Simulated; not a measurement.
# The Y-Pt system: small convex hull in Python

The task is a small convex hull, for the Y-Pt system.

All numbers are computed with an electronic-structure code, driven from Python. Level of theory: DFT r2SCAN, plane waves, norm-conserving potentials.

**The experiment to reproduce.**

From a printed reference work, textbook, for a bulk crystal of Pt at 300 K: lattice constant a 3.9239 Å.

The runs below are set against these values where they give the same quantity.

### Step 1. The structure

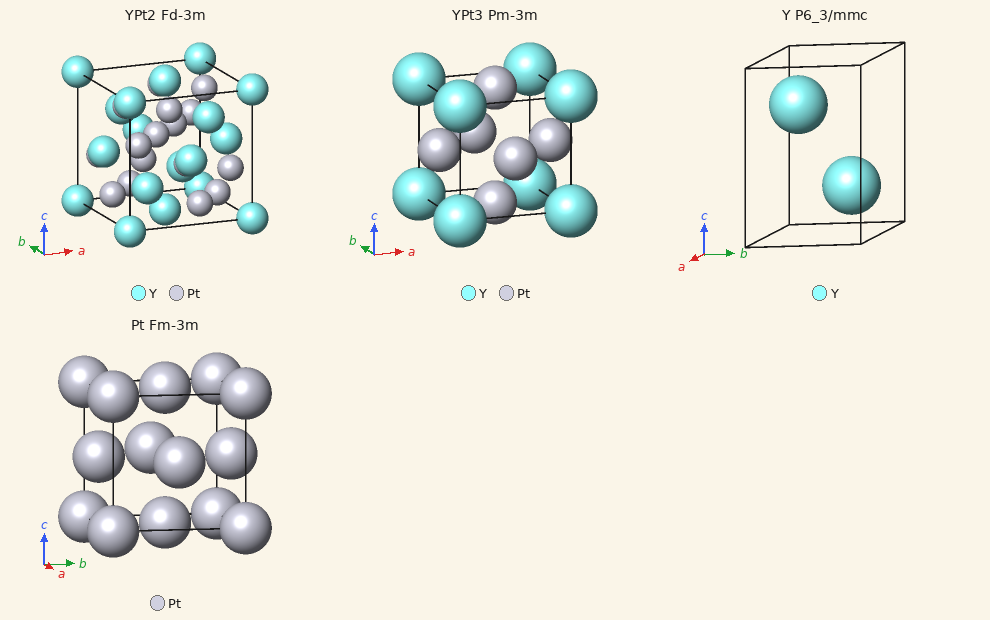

The starting structures, one conventional cell each, each at its own scale.

The script holds or builds the structure itself.

### Step 2. The script

hull_ypt2.py

```python
"""Stability of Y-Pt compounds against each other, after relaxing cells and atoms."""

from collections import Counter
import warnings

import dft as az
from ase import Atoms
import matplotlib.pyplot as plt
import numpy as np
from tabulate import tabulate


def run_phase(name, crystal):
    calc = (
        crystal.calculation()
        .functional(az.Functional.R2SCAN)
        .pseudopotentials("nc")
        .kpoints(spacing=0.26)
        .occupations("cold", width=0.1)
    )
    calc = calc.relax(force_tolerance=0.02, cell=True)
    return calc.run(threads=1, backend="cpu")


def counts(outcome):
    return Counter(site.symbol for site in outcome.lattice.sites)

def formation_energy(outcome, mu):
    n = counts(outcome)
    return (outcome.report["energy_sigma0_ev"] - sum(k * mu[element] for element, k in n.items())) / sum(n.values())


def main() -> None:
    warnings.simplefilter("ignore", az.DeckWarning)

    phases = {}
    atoms = Atoms(
        ["Y", "Y", "Pt", "Pt", "Pt", "Pt"],
        scaled_positions=[
            (0.0, 0.0, 0.0),
            (0.25, 0.25, 0.25),
            (0.625, 0.625, 0.625),
            (0.125, 0.625, 0.625),
            (0.625, 0.625, 0.125),
            (0.625, 0.125, 0.625),
        ],
        cell=[
            (0.0, 3.795, 3.795),
            (3.795, 0.0, 3.795),
            (3.795, 3.795, 0.0),
        ],
        pbc=True,
    )
    ypt2_fd_3m = az.Crystal.from_ase(atoms)
    phases["YPt2 Fd-3m"] = ypt2_fd_3m
    atoms = Atoms(
        ["Y", "Pt", "Pt", "Pt"],
        scaled_positions=[
            (0.0, 0.0, 0.0),
            (0.0, 0.5, 0.5),
            (0.5, 0.0, 0.5),
            (0.5, 0.5, 0.0),
        ],
        cell=[
            (4.069, 0.0, 0.0),
            (0.0, 4.069, 0.0),
            (0.0, 0.0, 4.069),
        ],
        pbc=True,
    )
    ypt3_pm_3m = az.Crystal.from_ase(atoms)
    phases["YPt3 Pm-3m"] = ypt3_pm_3m
    y = (
        az.Lattice.from_parameters(3.6474, 3.6474, 5.7306, alpha=90.0, beta=90.0, gamma=120.0)
        .atom("Y", (1 / 3, 2 / 3, 0.25))
        .atom("Y", (2 / 3, 1 / 3, 0.75))
    )
    phases["Y"] = y
    atoms = Atoms(
        ["Pt"],
        scaled_positions=[
            (0.0, 0.0, 0.0),
        ],
        cell=[
            (0.0, 1.9609, 1.9609),
            (1.9609, 0.0, 1.9609),
            (1.9609, 1.9609, 0.0),
        ],
        pbc=True,
    )
    pt = az.Crystal.from_ase(atoms)
    phases["Pt"] = pt

    done = {name: run_phase(name, crystal) for name, crystal in phases.items()}

    # chemical potentials of the elements at zero temperature
    references = {"Y": "Y", "Pt": "Pt"}
    mu = {element: done[name].report["energy_sigma0_ev"] / len(done[name].lattice.sites) for element, name in references.items()}
    points = sorted((counts(o)["Pt"] / len(o.lattice.sites), formation_energy(o, mu), name) for name, o in done.items())

    # walk in x and drop points that lie above the chord
    hull = []
    for x, e, _ in points:
        while len(hull) > 1 and (hull[-1][0] - hull[-2][0]) * (e - hull[-2][1]) - (hull[-1][1] - hull[-2][1]) * (x - hull[-2][0]) <= 0:
            hull.pop()
        hull.append((x, e))
    rows = [(name, x, e, e - np.interp(x, *zip(*hull))) for x, e, name in points]
    print(tabulate(rows, headers=["phase", "x(Pt)", "E_form (eV/atom)", "above hull (eV/atom)"], floatfmt=".4f", tablefmt="psql"))
    print("on the hull of these phases:", ", ".join(row[0] for row in rows if row[3] < 1e-6))
    stable = [row for row in rows if row[3] < 1e-6]
    plt.figure(figsize=(4.5, 3.2))
    plt.plot([row[1] for row in stable], [row[2] for row in stable], "k-o")
    plt.plot([row[1] for row in rows], [row[2] for row in rows], "r.")
    plt.xlabel("fraction of Pt")
    plt.ylabel("formation energy (eV/atom)")
    plt.tight_layout()
    plt.savefig("hull.png", dpi=100)


if __name__ == "__main__":
    main()
```

### Step 3. The calls as engine input

The engine receives this input (first run):

```yaml
crystal:
  lattice:
    - [0.0, 3.795, 3.795]
    - [3.795, 0.0, 3.795]
    - [3.795, 3.795, 0.0]
  atoms:
    - { symbol: "Y", position: [0.0, 0.0, 0.0] }
    - { symbol: "Y", position: [0.25, 0.25, 0.25] }
    - { symbol: Pt, position: [0.6250000000000001, 0.6250000000000001, 0.6250000000000001] }
    - { symbol: Pt, position: [0.12499999999999994, 0.6250000000000001, 0.6250000000000001] }
    - { symbol: Pt, position: [0.6250000000000001, 0.6250000000000001, 0.12500000000000006] }
    - { symbol: Pt, position: [0.6250000000000001, 0.125, 0.625] }
kpoints:
  mp_grid:
    kspacing: 0.26
hamiltonian:
  xc: r2scan
  pseudopotentials:
    kind: nc
scf:
  occupations:
    method: cold
    width: 0.1
relax:
  f_tol: 0.02
  cell: {}
```

### Step 4. The run

Run with:

```sh
$ python hull_ypt2.py
```

Log:

```text
+------------+---------+--------------------+------------------------+
| phase      |   x(Pt) |   E_form (eV/atom) |   above hull (eV/atom) |
|------------+---------+--------------------+------------------------|
| Y          |  0.0000 |             0.0000 |                 0.0000 |
| YPt2 Fd-3m |  0.6667 |            -1.1913 |                 0.0000 |
| YPt3 Pm-3m |  0.7500 |            -1.0724 |                 0.0000 |
| Pt         |  1.0000 |             0.0000 |                 0.0000 |
+------------+---------+--------------------+------------------------+
on the hull of these phases: Y, YPt2 Fd-3m, YPt3 Pm-3m, Pt
```

Wall time 3.5 min (1 thread of Intel Xeon 6975P-C (Granite Rapids), shared host); peak memory 1.7 GiB.

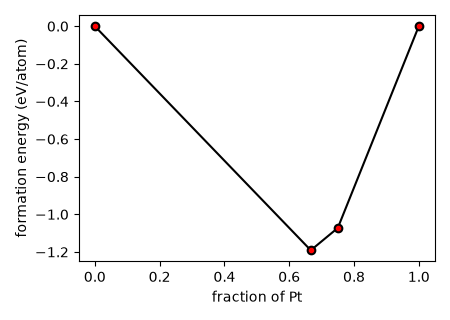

hull.png, as the script drew it.

### Step 5. What each run gave

One row for each of the 4 runs:

```
run          system  space group at the end  energy (eV/atom)  from the elements (meV/atom)  final volume (Å³/atom)  SCF cycles in all  CPU time (s)
  1  YPt2 (6 atoms)                   Fd-3m        -2895.2260                       -1191.3                   18.65                 37           110
  2  YPt3 (4 atoms)                   Pm-3m        -3093.1145                       -1072.4                   17.17                 37            57
  3     Y (2 atoms)                P6_3/mmc        -1309.9763                           0.0                   33.57                 21            23
  4     Pt (1 atom)                   Fm-3m        -3686.0639                           0.0                   15.28                 33            12
```

Energies are extrapolated to zero smearing width, as in the script. Totals carry meaning only in balanced differences at one level of theory.

### Step 6. Path of the relaxation of run 1

The steps of the relaxation:

| step | E - E(step 1) (eV/cell) | largest force component (eV/Å) | pressure (GPa) | volume (Å³) |
| --- | --- | --- | --- | --- |
| 1 | 0.0000 | 0.0000 | 4.37 | 109.31 |
| 2 | 0.0702 | 0.0000 | -6.73 | 116.63 |
| 3 | -0.0338 | 0.0000 | -0.34 | 112.08 |
| 4 | -0.0340 | 0.0000 | 0.00 | 111.87 |
| 5 | -0.0342 | 0.0000 | 0.00 | 111.87 |

Step 1 is the start. Step 5 repeats the geometry before it on a plane-wave basis chosen anew for that cell, so its energy need not be comparable with the rows above. Step 2 was tried and not accepted.

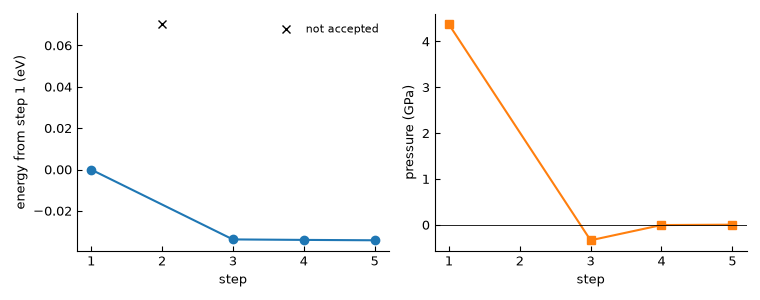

Energy and pressure along the relaxation.

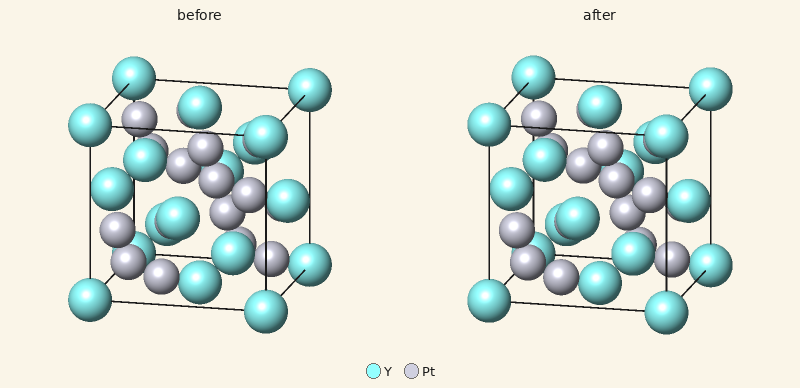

The structure before (left) and after (right) the relaxation, drawn at the same scale. The change is too small to see at this scale.

Lengths and angles in the start's conventional setting:

|  | before | after | change |
| --- | --- | --- | --- |
| a (Å) | 7.590 | 7.649 | +0.8 % |
| b (Å) | 7.590 | 7.649 | +0.8 % |
| c (Å) | 7.590 | 7.649 | +0.8 % |
| volume (Å³/atom) | 18.22 | 18.65 | +2.3 % |
| shortest distance (Å) | 2.683 | 2.704 | +0.8 % |
| space group (0.01 Å) | Fd-3m | Fd-3m | same |

Forces and stress were held to the start's 48 operations: a distortion of lower symmetry was not tested.

### Step 7. The relaxation of run 4, step by step

Relaxation path:

| step | energy from step 1 (eV/cell) | largest force component (eV/Å) | pressure (GPa) | volume (Å³) |
| --- | --- | --- | --- | --- |
| 1 | 0.0000 | 0.0000 | 3.74 | 15.08 |
| 2 | 0.0047 | 0.0000 | -6.03 | 15.64 |
| 3 | -0.0023 | 0.0000 | -0.19 | 15.29 |
| 4 | -0.0023 | 0.0000 | -0.01 | 15.28 |
| 5 | -0.0023 | 0.0000 | 0.00 | 15.28 |

Step 1 is the start. Step 5 repeats the geometry before it on a plane-wave basis chosen anew for that cell, so its energy need not be comparable with the rows above. Step 2 was tried and not accepted.

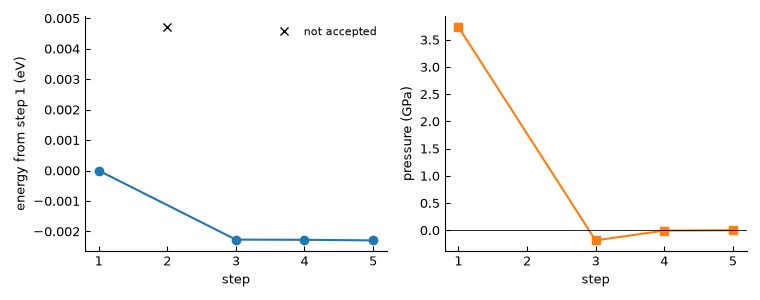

Energy and pressure along the relaxation.

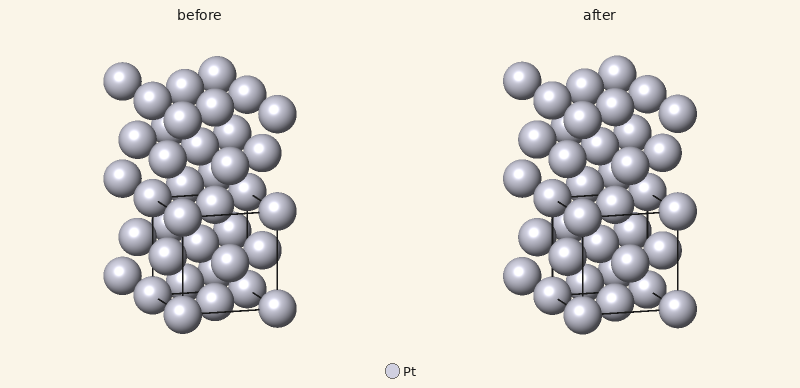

Before and after, at one scale. The change is too small to see at this scale.

Lengths and angles in the start's conventional setting:

|  | before | after | change |
| --- | --- | --- | --- |
| a (Å) | 3.922 | 3.939 | +0.4 % |
| b (Å) | 3.922 | 3.939 | +0.4 % |
| c (Å) | 3.922 | 3.939 | +0.4 % |
| volume (Å³/atom) | 15.08 | 15.28 | +1.3 % |
| shortest distance (Å) | 2.773 | 2.785 | +0.4 % |
| space group (0.01 Å) | Fm-3m | Fm-3m | same |

The run keeps the 48 symmetry operations of the start, so it could not have lowered the symmetry.

### Step 8. Outcome

```
                                quantity                          value
             on the hull of these phases  Y, YPt2 Fd-3m, YPt3 Pm-3m, Pt
                           runs compared                              4
energy of YPt2 (run 1) from the elements                 -1191 meV/atom
energy of YPt3 (run 2) from the elements                 -1072 meV/atom
```

**Reading.** Among these few phases the hull runs through Y, YPt2 Fd-3m, YPt3 Pm-3m, Pt; other phases, not tried, may lie lower. YPt2 lies 1191 meV/atom below its elements, the most of the cells tried. In run 1, over 2 moves the cell grew by 2.3 % in volume, and the space group stayed Fd-3m. Against the measured lattice constant a of Pt, 3.9239 Å (300 K; a printed reference work, textbook), the calculated 3.939 Å is off by +0.4 %. That is the cell relaxed with r2SCAN, without thermal expansion or zero-point motion. In run 4, over 2 moves the cell grew by 1.3 % in volume, and the space group stayed Fm-3m. Reading the output:
- Spin is left out of this run.
- Such functionals run on norm-conserving files made under PBE, which can move pressures by some GPa.
- For the metals among these cells the mesh is coarse, so their volumes and pressures are rough.
- Spin-orbit coupling, which matters for elements this heavy, is left out.
- Differences under about 40 meV an atom lie within the error of mesh and functional, so such verdicts may flip; only the cells listed enter the hull.
